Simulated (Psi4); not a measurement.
**SiF4 (silicon tetrafluoride) at MP2/def2-TZVP (density fitting, density fitting for correlation, sweep point 3)**

What is the vertical singlet–triplet gap of SiF4 (silicon tetrafluoride) at MP2/def2-TZVP (density fitting, density fitting for correlation, sweep point 3)? 

The calculation is run with Psi4 1.11.

**What is known from experiment.**

The values below come from reference works and describe gaseous, tetrahedral SiF₄. The standard enthalpy of formation from the elements is −1615.0 ± 0.8 kJ/mol [1], and a second compilation gives −1614.95 ± 0.85 kJ/mol at 298.15 K [3], which is the same figure before rounding. An older value of −370 kcal/mol at 298.15 K [2] is less negative by some 16 kcal/mol, far outside those uncertainties, and is best set aside. For the Si–F bond length, 155.5 pm [7] stands beside an average of 1.561 ± 0.003 Å [8]. The usual value is close to 1.55 Å, which favours the shorter length and makes the longer one doubtful at the level of its stated uncertainty. The symmetric stretch ν₁ (A₁) is put at 800.8 cm⁻¹ [5] and 800 cm⁻¹ [6], and the antisymmetric stretch ν₃ (F₂) at 1029.6 [5], 1031 [4] and 1031.8 cm⁻¹ [6]. Of the bends, ν₂ (E) is given as 264.2 [5] and 268 cm⁻¹ [6], and ν₄ (F₂) as 388.7 [5], 389.4 [6] and 391 cm⁻¹ [4]. The widest disagreement among these frequencies is thus the 4 cm⁻¹ in ν₂, a mode that is forbidden in the infrared.

Photoelectron spectroscopy of the gas gives a Si 2p binding energy of 111.5 eV [9]. In soft X-ray absorption, Rydberg series converge to limits at 110.8 and 111.4 eV [11]; their separation of 0.6 eV matches the familiar spin–orbit splitting of Si 2p, so that they probably mark the 2p₃/₂ and 2p₁/₂ thresholds. Whether the photoelectron value is read as the 2p₃/₂ line or as the statistically weighted mean of the doublet, it lies about half an electronvolt or more above the corresponding energy from the series limits. It is the better guide to the absolute energy, because a series limit depends on the assignment and extrapolation of the series, whereas the splitting is less affected. The average dipole polarizability of the ground state is 5.45 × 10⁻²⁴ cm³ [10]. This is well above the purely electronic polarizability, roughly 3.3 × 10⁻²⁴ cm³, and the excess probably reflects the vibrational contribution of the strongly polar F₂ modes. A calculation with fixed nuclei omits that contribution and would fall far below the tabulated value.

Sources

[1] a printed reference work, on standard thermodynamic data of inorganic substances
[2] a printed reference work, on heats and free energies of formation of inorganic compounds
[3] a printed reference work, on standard thermochemical values of elements and compounds
[4] a printed reference work, on vibrational frequencies and rotational constants of small molecules
[5] a printed reference work, on vibrational frequencies of tetrahedral halogeno compounds
[6] a printed reference work, on vibrational frequencies of small polyatomic molecules
[7] a printed reference work, on bonding and geometry of period 3 fluorides
[8] a printed reference work, on bond lengths and angles of inorganic molecules
[9] a printed reference work, on core-level binding energies from photoelectron spectroscopy
[10] a printed reference work, on average electric dipole polarizabilities of molecules
[11] a printed reference work, on synchrotron absorption and photoionization spectroscopy of molecules

The runs below aren't set against these values.

## 1. The system as given

The species is SiF4 (5 atoms), meant as a singlet with charge 0. SMILES: `F[Si](F)(F)F`. The shape is that of a PBE0-D4/def2-TZVP optimisation.

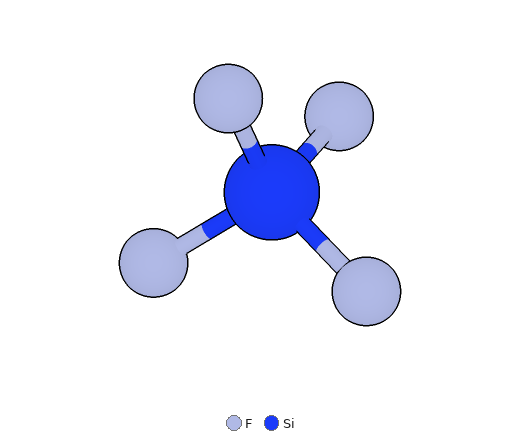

Viewed from a chosen angle; fluorine light blue, silicon blue.

## 2. The energy at MP2/def2-TZVP (density fitting, density fitting for correlation, sweep point 3)

calc.inp reads:

```
memory 1600 mb

molecule geom {
  F      0.27060878    -1.49653081     2.52932283
  Si     0.00000000     0.00000000     0.00000000
  F     -1.97873223     2.16264037     0.34345772
  F     -0.90183400    -1.82889584    -2.13357638
  F      2.60995744     1.16278628    -0.73920417
  units au
  symmetry c1
}

set basis def2-TZVP
set puream true
set scf_type df
set num_frozen_docc 0

energy('mp2')
print_variables()
```

Run with:

```
$ psi4 -n 1 calc.inp calc.out
```

calc.out:

```text
Psi4 1.11 release

   => Loading Basis Set <=

    Name: DEF2-TZVP
    Role: ORBITAL
    Keyword: BASIS

         ---------------------------------------------------------
                                   SCF
                              RHF Reference
                        1 Threads,   1525 MiB Core
         ---------------------------------------------------------

  ==> Geometry <==

    Molecular point group: c1
    Full point group: C1

    Geometry (in Bohr), charge = 0, multiplicity = 1:

       Center              X                  Y                   Z               Mass
    ------------   -----------------  -----------------  -----------------  -----------------
         F            0.270608781827    -1.496530810000     2.529322830000    18.998403162730
         SI           0.000000001827    -0.000000000000     0.000000000000    27.976926534650
         F           -1.978732228173     2.162640370000     0.343457720000    18.998403162730
         F           -0.901833998173    -1.828895840000    -2.133576380000    18.998403162730
         F            2.609957441827     1.162786280000    -0.739204170000    18.998403162730

  Running in c1 symmetry.

  Rotational constants: A =      0.13642  B =      0.13642  C =      0.13642 [cm^-1]
  Rotational constants: A =   4089.80896  B =   4089.68736  C =   4089.67880 [MHz]
  Nuclear repulsion =  271.610939672797542

  Charge       = 0
  Multiplicity = 1
  Electrons    = 50
  Nalpha       = 25
  Nbeta        = 25

  ==> Algorithm <==

  SCF Algorithm Type is DF.
  DIIS enabled.
  MOM disabled.
  Fractional occupation disabled.
  Guess Type is SAD.
  Energy threshold   = 1.00e-08
  Density threshold  = 1.00e-08
  Integral threshold = 1.00e-12

  ==> Primary Basis <==

  Basis Set: DEF2-TZVP
    Blend: DEF2-TZVP
    Number of shells: 57
    Number of basis functions: 161
    Number of Cartesian functions: 186
    Spherical Harmonics?: true
    Max angular momentum: 3

   => Loading Basis Set <=

    Name: (DEF2-TZVP AUX)
    Role: JKFIT
    Keyword: DF_BASIS_SCF

  ==> Integral Setup <==

  DFHelper Memory: AOs need 0.087 GiB; user supplied 1.118 GiB.
  SCF_SUBTYPE=INCORE selected. In-core MEM_DF algorithm will be used.
  Using in-core AOs.

  ==> MemDFJK: Density-Fitted J/K Matrices <==

    J tasked:                   Yes
    K tasked:                   Yes
    wK tasked:                   No
    Memory [MiB]:              1144
    Algorithm:                 Core
    Schwarz Cutoff:           1E-12
    Mask sparsity (%):       4.4829
    Fitting Condition:        1E-10

   => Auxiliary Basis Set <=

  Basis Set: (DEF2-TZVP AUX)
    Blend: DEF2-UNIVERSAL-JKFIT
    Number of shells: 138
    Number of basis functions: 436
    Number of Cartesian functions: 527
    Spherical Harmonics?: true
    Max angular momentum: 4

  Minimum eigenvalue in the overlap matrix is 3.9997323587E-03.
  Reciprocal condition number of the overlap matrix is 8.4692489944E-04.
    Using symmetric orthogonalization.

  ==> Pre-Iterations <==

  SCF Guess: Superposition of Atomic Densities via on-the-fly atomic UHF (no occupation information).

   -------------------------
    Irrep   Nso     Nmo
   -------------------------
     A        161     161
   -------------------------
    Total     161     161
   -------------------------

  ==> Iterations <==

                           Total Energy        Delta E     RMS |[F,P]|

   @DF-RHF iter SAD:  -686.07525438403036   -6.86075e+02   0.00000e+00
   @DF-RHF iter   1:  -687.08411302817069   -1.00886e+00   3.53440e-03 ADIIS/DIIS
   @DF-RHF iter   2:  -687.14818952620885   -6.40765e-02   2.21540e-03 ADIIS/DIIS
   @DF-RHF iter   3:  -687.17990981785874   -3.17203e-02   1.26715e-04 ADIIS/DIIS
   @DF-RHF iter   4:  -687.18011218880736   -2.02371e-04   2.61365e-05 DIIS
   @DF-RHF iter   5:  -687.18012187995396   -9.69115e-06   5.43614e-06 DIIS
   @DF-RHF iter   6:  -687.18012260241017   -7.22456e-07   1.19029e-06 DIIS
   @DF-RHF iter   7:  -687.18012264068932   -3.82792e-08   1.26412e-07 DIIS
   @DF-RHF iter   8:  -687.18012264100128   -3.11957e-10   2.71567e-08 DIIS
   @DF-RHF iter   9:  -687.18012264101014   -8.86757e-12   4.60791e-09 DIIS
  Energy and wave function converged.

  ==> Post-Iterations <==

    Orbital Energies [Eh]
    ---------------------

    Doubly Occupied:

       1A    -68.929318     2A    -26.339217     3A    -26.339217
       4A    -26.339216     5A    -26.339196     6A     -6.263558
       7A     -4.373274     8A     -4.373274     9A     -4.373274
      10A     -1.672919    11A     -1.635951    12A     -1.635949
      13A     -1.635948    14A     -0.859471    15A     -0.782350
      16A     -0.782348    17A     -0.782348    18A     -0.729912
      19A     -0.729909    20A     -0.713270    21A     -0.713270
      22A     -0.713270    23A     -0.678820    24A     -0.678820
      25A     -0.678820

    Virtual:

      26A      0.146558    27A      0.185950    28A      0.185951
      29A      0.185954    30A      0.365766    31A      0.365766
      32A      0.365768    33A      0.421574    34A      0.520532
      35A      0.520532    36A      0.520539    37A      0.553826
      38A      0.553839    39A      0.682466    40A      0.743817
      41A      0.743817    42A      0.743818    43A      0.759728
      44A      0.759735    45A      0.804055    46A      0.804059
      47A      0.804059    48A      0.930859    49A      0.930862
      50A      0.930862    51A      1.095028    52A      1.095034
      53A      1.095034    54A      1.128862    55A      1.227267
      56A      1.227269    57A      1.227270    58A      1.235378
      59A      1.235390    60A      1.362294    61A      1.362295
      62A      1.362308    63A      1.511093    64A      1.511098
      65A      1.511099    66A      1.620737    67A      1.805242
      68A      1.805243    69A      1.805243    70A      2.208703
      71A      2.208708    72A      2.208708    73A      2.237519
      74A      2.237521    75A      2.468804    76A      2.468811
      77A      2.468812    78A      2.756720    79A      2.826345
      80A      2.826347    81A      2.826385    82A      2.848501
      83A      2.848528    84A      2.872780    85A      2.872781
      86A      2.872789    87A      2.964680    88A      2.964680
      89A      2.964686    90A      3.670684    91A      3.670690
      92A      3.770671    93A      3.770672    94A      3.770693
      95A      3.780387    96A      3.780388    97A      3.780405
      98A      3.975802    99A      4.182126   100A      4.182126
     101A      4.182135   102A      4.347808   103A      4.549610
     104A      4.549614   105A      4.549617   106A      6.775023
     107A      6.775025   108A      6.775042   109A      7.300887
     110A      7.300888   111A      7.300889   112A      7.319261
     113A      7.319261   114A      7.333274   115A      7.338843
     116A      7.338844   117A      7.338845   118A      7.344093
     119A      7.344093   120A      7.344094   121A      7.344405
     122A      7.379280   123A      7.391999   124A      7.392002
     125A      7.392002   126A      7.417424   127A      7.417428
     128A      7.417428   129A      7.425761   130A      7.425768
     131A      7.477236   132A      7.477236   133A      7.477242
     134A      7.788691   135A      7.788693   136A      7.788722
     137A      8.830891   138A      8.830896   139A      8.830896
     140A      8.832617   141A      8.832619   142A      8.978406
     143A      8.978409   144A      8.978409   145A      9.186052
     146A      9.221768   147A      9.221770   148A      9.221806
     149A      9.236161   150A      9.236161   151A      9.236169
     152A      9.260294   153A      9.260318   154A      9.456886
     155A      9.456886   156A      9.456898   157A     12.278168
     158A     58.625286   159A     58.738078   160A     58.738087
     161A     58.738088

    Final Occupation by Irrep:
              A
    DOCC [    25 ]
    NA   [    25 ]
    NB   [    25 ]

  @DF-RHF Final Energy:  -687.18012264101014

   => Energetics <=

    Nuclear Repulsion Energy =            271.6109396727975422
    One-Electron Energy =               -1499.3962922812302168
    Two-Electron Energy =                 540.6052299674225878
    Total Energy =                       -687.1801226410101435

Computation Completed

Properties will be evaluated at   0.000000,   0.000000,   0.000000 [a0]

Properties computed using the SCF density matrix

 Multipole Moments:

 ------------------------------------------------------------------------------------
     Multipole            Electronic (a.u.)      Nuclear  (a.u.)        Total (a.u.)
 ------------------------------------------------------------------------------------

 L = 1.  Multiply by 2.5417464519 to convert [e a0] to [Debye]
 Dipole X            :         -0.0000015            0.0000000           -0.0000015
 Dipole Y            :         -0.0000041           -0.0000000           -0.0000041
 Dipole Z            :          0.0000010           -0.0000000            0.0000010
 Magnitude           :                                                    0.0000045

 ------------------------------------------------------------------------------------

	total time  =          2 seconds =       0.03 minutes

  //>>>>>>>>>>>>>>>>>>>>>>>>>>>>>>>>>>>//
  //               DFMP2               //
  //<<<<<<<<<<<<<<<<<<<<<<<<<<<<<<<<<<<//

   => Loading Basis Set <=

    Name: (DEF2-TZVP AUX)
    Role: RIFIT
    Keyword: DF_BASIS_MP2

	 --------------------------------------------------------
	                          DF-MP2
	      2nd-Order Density-Fitted Moller-Plesset Theory
	              RMP2 Wavefunction,   1 Threads

	 --------------------------------------------------------

   => Auxiliary Basis Set <=

  Basis Set: (DEF2-TZVP AUX)
    Blend: DEF2-TZVP-RI
    Number of shells: 117
    Number of basis functions: 417
    Number of Cartesian functions: 526
    Spherical Harmonics?: true
    Max angular momentum: 4

	 --------------------------------------------------------
	                 NBF =   161, NAUX =   417
	 --------------------------------------------------------
	   CLASS    FOCC     OCC    AOCC    AVIR     VIR    FVIR
	   PAIRS       0      25      25     136     136       0
	 --------------------------------------------------------

	-----------------------------------------------------------
	 ==================> DF-MP2 Energies <====================
	-----------------------------------------------------------
	 Reference Energy          =    -687.1801226410101435 [Eh]
	 Singles Energy            =      -0.0000000000000000 [Eh]
	 Same-Spin Energy          =      -0.3327611408300428 [Eh]
	 Opposite-Spin Energy      =      -0.9497823392483319 [Eh]
	 Correlation Energy        =      -1.2825434800783746 [Eh]
	 Total Energy              =    -688.4626661210885459 [Eh]
	-----------------------------------------------------------
	 ================> DF-SCS-MP2 Energies <==================
	-----------------------------------------------------------
	 SCS Same-Spin Scale       =       0.3333333333333333 [-]
	 SCS Opposite-Spin Scale   =       1.2000000000000000 [-]
	 SCS Same-Spin Energy      =      -0.1109203802766809 [Eh]
	 SCS Opposite-Spin Energy  =      -1.1397388070979981 [Eh]
	 SCS Correlation Energy    =      -1.2506591873746791 [Eh]
	 SCS Total Energy          =    -688.4307818283848519 [Eh]
	-----------------------------------------------------------

	total time  =          1 seconds =       0.02 minutes

  Variable Map:
  ----------------------------------------------------------------------------
  "CURRENT CORRELATION ENERGY"           =>      -1.282543480078
  "CURRENT ENERGY"                       =>    -688.462666121089
  "CURRENT REFERENCE ENERGY"             =>    -687.180122641010
  "CUSTOM SCS-MP2 CORRELATION ENERGY"    =>      -1.250659187375
  "CUSTOM SCS-MP2 TOTAL ENERGY"          =>    -688.430781828385
  "DD SOLVATION ENERGY"                  =>       0.000000000000
  "HF KINETIC ENERGY"                    =>     686.830163496562
  "HF POTENTIAL ENERGY"                  =>   -1374.010286137572
  "HF TOTAL ENERGY"                      =>    -687.180122641010
  "HF VIRIAL RATIO"                      =>       2.000509527920
  "MP2 CORRELATION ENERGY"               =>      -1.282543480078
  "MP2 DOUBLES ENERGY"                   =>      -1.282543480078
  "MP2 OPPOSITE-SPIN CORRELATION ENERGY" =>      -0.949782339248
  "MP2 SAME-SPIN CORRELATION ENERGY"     =>      -0.332761140830
  "MP2 SINGLES ENERGY"                   =>      -0.000000000000
  "MP2 TOTAL ENERGY"                     =>    -688.462666121089
  "NUCLEAR REPULSION ENERGY"             =>     271.610939672798
  "ONE-ELECTRON ENERGY"                  =>   -1499.396292281230
  "PCM POLARIZATION ENERGY"              =>       0.000000000000
  "PE ENERGY"                            =>       0.000000000000
  "SCF ITERATION ENERGY"                 =>    -687.180122641010
  "SCF ITERATIONS"                       =>       9.000000000000
  "SCF TOTAL ENERGY"                     =>    -687.180122641010
  "SCS-MP2 CORRELATION ENERGY"           =>      -1.250659187375
  "SCS-MP2 TOTAL ENERGY"                 =>    -688.430781828385
  "TWO-ELECTRON ENERGY"                  =>     540.605229967423

  Array Variable Map:
  ----------------------------------------------------------------------------
  "CURRENT DIPOLE"                       =>      -0.000001527895 ... 0.000000977827 1 by 3
  "SCF DIPOLE"                           =>      -0.000001527895 ... 0.000000977827 1 by 3
  "SCF TOTAL ENERGIES"                   =>    -686.075254384030 ... -687.180122641010 1 by 10

    Psi4 run time: 0:00:03.00
```

Wall time 4.5 s (1 thread of Intel Xeon at 2.70GHz, shared host); peak memory 0.3 GiB.

[end of part 1 of 2]
